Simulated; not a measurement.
# r2SCAN-rVV10/pcseg-1 (sfX2C) run of C2HF3 (SMILES FC=C(F)F)

Aim: the vertical ionisation energy of C2HF3 at r2SCAN-rVV10/pcseg-1 (sfX2C), from 2 runs. 

The calculation is run with an electronic-structure code.

**What is known from experiment.**

A reference work gives 0 K onsets for three dissociative photoionization channels of the gas. Formation of CHF₂⁺ + CF begins at 13.856 ± 0.007 eV, of CF⁺ + CHF₂ at 14.16 ± 0.03 eV, and of CHF⁺ + CF₂ at 14.54 ± 0.02 eV [1]. The first two channels give the same pair of fragments, which requires an atom to migrate between the carbons before the C–C bond breaks, and differ only in which fragment carries the charge, so their separation of 0.30 eV is the amount by which the ionisation energy of CF exceeds that of CHF₂. All three onsets include zero-point energy. The fragments hold less of it than the parent molecule, which places the onsets below purely electronic reaction energies by roughly 0.1–0.3 eV, more than the quoted uncertainties.

The gas-phase enthalpy of formation derived from photoionization onsets is −494.6 ± 4.8 kJ/mol at 0 K and −499.9 ± 4.8 kJ/mol at 298 K [1]. These are one determination expressed at two temperatures, not two independent results.

Reference works also give a first ionisation potential of 10.14 eV [2] and a proton affinity of 699.4 kJ/mol [3], the latter being the enthalpy released when the molecule takes up a proton.

For the magnitude of the electric dipole moment, two reference works give 1.32 D [4] and 1.40 D [5], a difference of 0.08 D, or about 6%. The higher value carries a lower accuracy grade in its source.

Sources

[1] a printed reference work, on dissociative photoionization thermochemistry of fluorinated ethenes
[2] a printed reference work, on ionization potentials of molecular species
[3] a printed reference work, on gas-phase proton affinities of small molecules
[4] a printed reference work, on electric dipole moments of small molecules
[5] a printed reference work, on selected electric dipole moments of small molecules

The runs below aren't set against these values.

### 1 Starting point

C2HF3 has 6 atoms, charge 0, and is taken as a singlet. SMILES: `FC=C(F)F`. The shape is that of a PBE0-D4/def2-TZVP optimisation.

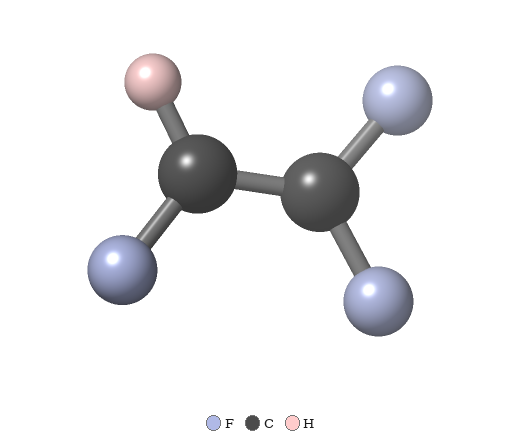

Viewed from a chosen angle; fluorine light blue, carbon dark grey, hydrogen pink.

### 2 The energy at r2SCAN-rVV10/pcseg-1 (sfX2C)

molecule.yaml

```yaml
crystal:
  periodic: [false, false, false]
  atoms:
    - {symbol: F, position_ang: [-0.886000, -0.775600, 1.311900]}
    - {symbol: C, position_ang: [-0.353300, 0.181600, 0.553600]}
    - {symbol: C, position_ang: [0.342700, -0.121300, -0.526600]}
    - {symbol: F, position_ang: [0.577800, -1.334100, -0.955300]}
    - {symbol: F, position_ang: [0.885500, 0.787000, -1.303100]}
    - {symbol: H, position_ang: [-0.524600, 1.198400, 0.873400]}
basis:
  gaussian: {orbitals: pcseg-1.json}
hamiltonian: {xc: r2scan, dispersion: rvv10, pseudopotentials: {relativity: scalar}}
output: {orbitals: {seedname: orbitals}}
```

The basis set pcseg-1 is read from a file made from the Basis Set Exchange's data (not shown).

The run is started by

```bash
$ dft run molecule.yaml --threads 1 --pin off --max-ram 2610MiB --events-out events.jsonl --progress --plain --runs-dir runs
```

The log of the run:

```text
Warning: RAYON_NUM_THREADS=1 ignored (pool sized by the plan → 1); use --threads N
Functional definition: r2SCAN+rVV10
  name "r2SCAN+rVV10"
  parameter k0 = 0.174
  parameter k1 = 0.065
  parameter a1 = 4.9479
  exchange = r2scan_x(k0 = k0, k1 = k1, a1 = a1)
  correlation = r2scan_c + rvv10(11.95, 0.0093)
810 factors; their error is unknown
mean field evaluation 1: about -10235.7927 eV, gradient 3.6e1 eV
mean field evaluation 2: about -10233.9260 eV, gradient 4.4e1 eV
mean field evaluation 4: about -10238.3755 eV, gradient 1.9e0 eV
mean field evaluation 8: about -10238.3864 eV, gradient 9.1e-2 eV
mean field evaluation 16: about -10238.3154 eV, gradient 1.8e-5 eV
mean field -10238.31544599 eV, -376.2511528605 hartree, gradient 1.7e-5 eV, S^2 0.000000; 0 other end points of the search recorded, 0 dependent functions left out
reference -10238.31545101 eV, -376.2511530453 hartree; 20, 20 occupied and 55, 55 virtual orbitals, 810 factors
Total energy: -10238.31545101 eV, -376.2511530453 hartree
Relativity: scalar
```

It took 9 s on 1 thread of Arm Neoverse N1, shared host; peak memory 0.13 GiB.

### 3 The doublet cation at the same level

molecule.yaml, as its differences from that of step 2:

```diff
@@ -11,2 +11,4 @@
   gaussian: {orbitals: pcseg-1.json}
+total_charge: 1
+magnetization: {spin_polarized: true, initial_magnetization: 1}
 hamiltonian: {xc: r2scan, dispersion: rvv10, pseudopotentials: {relativity: scalar}}
```

The basis set pcseg-1 is read from a file made from the Basis Set Exchange's data (not shown).

The run is started by

```bash
$ dft run molecule.yaml --threads 1 --pin off --max-ram 2610MiB --events-out events.jsonl --progress --plain --runs-dir runs
```

The log of the run:

```text
Warning: RAYON_NUM_THREADS=1 ignored (pool sized by the plan → 1); use --threads N
[... 7 set-up lines as earlier in the session ...]
810 factors; their error is unknown
mean field evaluation 1: about -10223.7156 eV, gradient 3.9e1 eV
mean field evaluation 2: about -10217.7415 eV, gradient 6.0e1 eV
mean field evaluation 4: about -10228.2027 eV, gradient 2.6e0 eV
mean field evaluation 8: about -10228.2299 eV, gradient 1.7e-1 eV
mean field evaluation 16: about -10228.1627 eV, gradient 2.1e-4 eV
mean field -10228.16266901 eV, -375.8780451885 hartree, gradient 5.2e-5 eV, S^2 0.753147; 0 other end points of the search recorded, 0 dependent functions left out
reference -10228.16267446 eV, -375.8780453888 hartree; 20, 19 occupied and 55, 56 virtual orbitals, 810 factors
Total energy: -10228.16267446 eV, -375.8780453888 hartree
Relativity: scalar
```

Wall time 14 s (1 thread of Arm Neoverse N1, shared host); peak memory 0.17 GiB.

### 4 What came out

Level: r2SCAN-rVV10/pcseg-1 (sfX2C).

| quantity | value |
| --- | --- |
| singlet C2HF3: total energy | -376.25115 Eh |
| singlet C2HF3: HOMO energy | -6.46 eV |
| singlet C2HF3: LUMO energy | -0.20 eV |
| singlet C2HF3: HOMO–LUMO gap | 6.26 eV |
| doublet cation: total energy | -375.87805 Eh |
| doublet cation: HOMO energy (highest over α and β) | -15.58 eV |
| doublet cation: LUMO energy (lowest over α and β) | -13.76 eV |
| doublet cation: ⟨S²⟩ | 0.753 |
| vertical ionisation energy (to the doublet cation) | 10.153 eV |

**Reading.** The vertical ionisation energy comes to 10.15 eV (980 kJ/mol). −ε(HOMO) before ionisation, 6.46 eV, is 3.69 eV below this ionisation energy.
